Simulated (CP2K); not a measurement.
# AlCl3 (aluminium trichloride (monomer)) at GFN1-xTB

What is the vertical singlet–triplet gap of AlCl3 (aluminium trichloride (monomer)) at GFN1-xTB? 

The results are computed with CP2K 2026.2.

2 further runs of the same task are left out: 2 set aside as unsound or not needed.

**What is known from experiment.**

The AlCl₃ monomer is a planar molecule of D₃h symmetry, in which three equivalent polar Al–Cl bonds surround an aluminium atom that is short of an electron pair and therefore readily forms the chlorine-bridged dimer Al₂Cl₆.

For the length of these bonds, one reference work gives 2.063 Å from gas electron diffraction [5] and another gives 206.8 pm (2.068 Å) [4], a difference of 0.005 Å. The electron-diffraction distance is averaged over thermal vibration and so exceeds the equilibrium distance of a static calculation, by roughly 0.01 Å.

The valence orbitals appear in the gas-phase photoelectron spectrum, for which a reference work lists six bands. The first four, at 12.01, 12.47, 12.73 and 13.33 eV, are assigned to chlorine π orbitals, and the last two, at 14.04 and 15.97 eV, to σ-bonding orbitals [3]. This count matches the symmetry: in D₃h the six chlorine π orbitals form four levels, two of them doubly degenerate, and the three σ-bonding orbitals form two levels, one of them doubly degenerate. The π bands span 1.32 eV, and the two σ bands lie 1.93 eV apart.

The enthalpy of formation of the gaseous monomer from the elements is given in compilations as −584.50 kJ/mol [1] and −583.2 kJ/mol [2], which differ by 1.3 kJ/mol. Both refer to one mole of AlCl₃ units as separate molecules, so the energy released on dimerisation is not included.

Sources

[1] a printed reference work, on thermochemical data of aluminium and boron compounds
[2] a printed reference work, on standard thermodynamic data of inorganic compounds
[3] a printed reference work, on photoelectron spectra of gaseous metal halides and oxides
[4] a printed reference work, on bond lengths and angles of period 3 molecules
[5] a printed reference work, on gas-phase structures of small inorganic molecules

The runs below aren't set against these values.

### Step 1. Starting point

AlCl3 has 4 atoms, charge 0, and is taken as a singlet. SMILES: `Cl[Al](Cl)Cl`. The shape is that of a PBE0-D4/def2-TZVP optimisation.

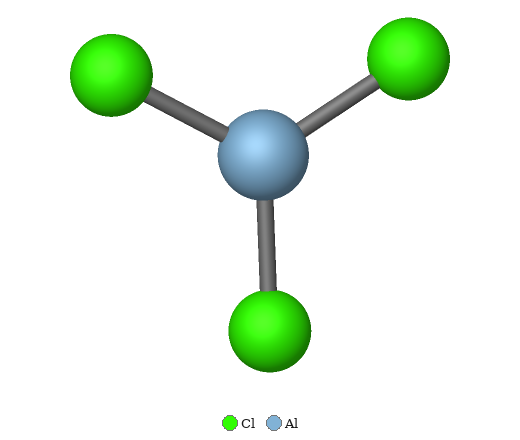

The structure, seen from a chosen angle (chlorine green, aluminium light blue).

### Step 2. The energy at GFN1-xTB

The input, calc.inp:

```
&GLOBAL
   PROJECT_NAME calc
   RUN_TYPE ENERGY
   PRINT_LEVEL MEDIUM
&END GLOBAL

&FORCE_EVAL
   METHOD QUICKSTEP
   &DFT
      &QS
         METHOD XTB
         EPS_DEFAULT 1.0E-10
         &XTB
            GFN_TYPE 1
            CHECK_ATOMIC_CHARGES F
         &END XTB
      &END QS
      &POISSON
         PERIODIC NONE
         POISSON_SOLVER ANALYTIC
      &END POISSON
      &SCF
         SCF_GUESS ATOMIC
         EPS_SCF 1.0E-06
         MAX_SCF 30
         &OT
            MINIMIZER DIIS
            PRECONDITIONER FULL_ALL
         &END OT
         &OUTER_SCF
            EPS_SCF 1.0E-06
            MAX_SCF 8
         &END OUTER_SCF
      &END SCF
      &PRINT
         &MOMENTS
            PERIODIC F
            REFERENCE COM
            MAX_MOMENT 1
         &END MOMENTS
         &MO_CUBES
            NLUMO 3
            NHOMO -1
            WRITE_CUBE F
         &END MO_CUBES
         &HIRSHFELD OFF
         &END HIRSHFELD
      &END PRINT
   &END DFT
   &SUBSYS
      &CELL
         ABC 12.9 12.3 13.3
         PERIODIC NONE
      &END CELL
      &COORD
         Cl    -1.135050    -0.108440     1.726210
         Al     0.000010     0.000000    -0.000020
         Cl     1.741960    -1.104030    -0.163630
         Cl    -0.606920     1.212480    -1.562570
      &END COORD
      &TOPOLOGY
         &CENTER_COORDINATES
         &END CENTER_COORDINATES
      &END TOPOLOGY
   &END SUBSYS
&END FORCE_EVAL
```

Command:

```console
$ OMP_NUM_THREADS=1 cp2k.psmp calc.inp > calc.out
```

Output:

```text
CP2K| version string:                                       CP2K version 2026.2
[...]
 GLOBAL| Method name                                                        CP2K
[...]
 GLOBAL| Run type                                                         ENERGY
[...]
                             - Atoms:                                          4
[...]
                             - Spherical basis functions:                     36
[...]
 Number of electrons:                                                         24
[...]
     1 OT DIIS     0.15E+00    0.0     0.02625917       -14.2618481456 -1.43E+01
[...]
     7 OT DIIS     0.15E+00    0.0     0.00000006       -14.2737181871 -3.17E-11
  *** SCF run converged in     7 steps ***
[...]
 TB_DIPOLE| Moment [Debye]          0.00003498      -0.00000483      -0.00005922
 TB_DIPOLE| Derivative [a.u.]       0.00000000       0.00000000       0.00000000
[...]
 ENERGY| Total FORCE_EVAL ( QS ) energy [hartree]            -14.273718187069857
[...]
```

It took 2.3 s on 1 thread of AMD EPYC (Zen 3), shared host; peak memory 0.19 GiB.

### Step 3. The triplet at the same level

The input, qs.inp:

```
&GLOBAL
   PROJECT qs
   RUN_TYPE ENERGY
   PRINT_LEVEL MEDIUM
&END GLOBAL

&FORCE_EVAL
   METHOD Quickstep
   &DFT
      CHARGE 0
      MULTIPLICITY 3
      LSD T
      &QS
         METHOD XTB
         EPS_DEFAULT 1.0E-10
         &XTB
            GFN_TYPE 1
            CHECK_ATOMIC_CHARGES F
         &END XTB
      &END QS
      &POISSON
         PERIODIC NONE
         POISSON_SOLVER ANALYTIC
      &END POISSON
      &SCF
         SCF_GUESS ATOMIC
         EPS_SCF 1.0E-06
         MAX_SCF 30
         &OT ON
            MINIMIZER DIIS
            PRECONDITIONER FULL_ALL
         &END OT
         &OUTER_SCF
            EPS_SCF 1.0E-06
            MAX_SCF 8
         &END OUTER_SCF
      &END SCF
      &PRINT
         &MOMENTS
            PERIODIC F
            REFERENCE COM
            MAX_MOMENT 1
         &END MOMENTS
         &MO_CUBES
            NLUMO 3
            NHOMO -1
            WRITE_CUBE F
         &END MO_CUBES
         &HIRSHFELD OFF
         &END HIRSHFELD
      &END PRINT
   &END DFT
   &SUBSYS
      &CELL
         ABC [angstrom] 12.9 12.3 13.3
         PERIODIC NONE
      &END CELL
      &COORD
         Cl    -1.135050    -0.108440     1.726210
         Al     0.000010     0.000000    -0.000020
         Cl     1.741960    -1.104030    -0.163630
         Cl    -0.606920     1.212480    -1.562570
      &END COORD
      &TOPOLOGY
         &CENTER_COORDINATES
         &END CENTER_COORDINATES
      &END TOPOLOGY
   &END SUBSYS
&END FORCE_EVAL
```

Command:

```console
$ OMP_NUM_THREADS=1 cp2k.psmp -i qs.inp -o qs.out
```

Output:

```text
CP2K| version string:                                       CP2K version 2026.2
[...]
 GLOBAL| Method name                                                        CP2K
[...]
 GLOBAL| Run type                                                         ENERGY
[...]
                             - Atoms:                                          4
[...]
                             - Spherical basis functions:                     36
[...]
 Number of electrons:                                                         13
[...]
     1 OT DIIS     0.15E+00    0.1     0.00062194       -14.0753438995 -1.41E+01
[...]
     6 OT DIIS     0.15E+00    0.0     0.00000058       -14.0754028445 -7.77E-10
  *** SCF run converged in     6 steps ***
[...]
 TB_DIPOLE| Moment [Debye]         -0.00016966      -0.00000288       0.00022539
 TB_DIPOLE| Derivative [a.u.]       0.00000000       0.00000000       0.00000000
[...]
 ENERGY| Total FORCE_EVAL ( QS ) energy [hartree]            -14.075402844465195
[...]
```

It took 3 s on 1 thread of AMD EPYC (Zen 3), shared host; peak memory 0.19 GiB.

### Step 4. What came out

At GFN1-xTB:

| quantity | value |
| --- | --- |
| singlet: total energy | -14.27372 Eh |
| singlet: dipole moment (from atomic charges alone) | 0.00 D |
| singlet: HOMO energy | -13.10 eV |
| singlet: dispersion energy | -4.76 kJ/mol |
| triplet: total energy | -14.07540 Eh |
| triplet: dipole moment (from atomic charges alone) | 0.00 D |
| triplet: HOMO energy (highest over α and β) | -7.43 eV |
| triplet: dispersion energy | -4.76 kJ/mol |
| vertical energy of the triplet above the singlet | 5.396 eV |

What this shows: The method runs without spin polarisation, so open shells lack the exchange term that lowers high spin: such gaps come out too high and can have the wrong sign. At this shape the triplet lies 5.40 eV (124 kcal/mol) above the singlet.
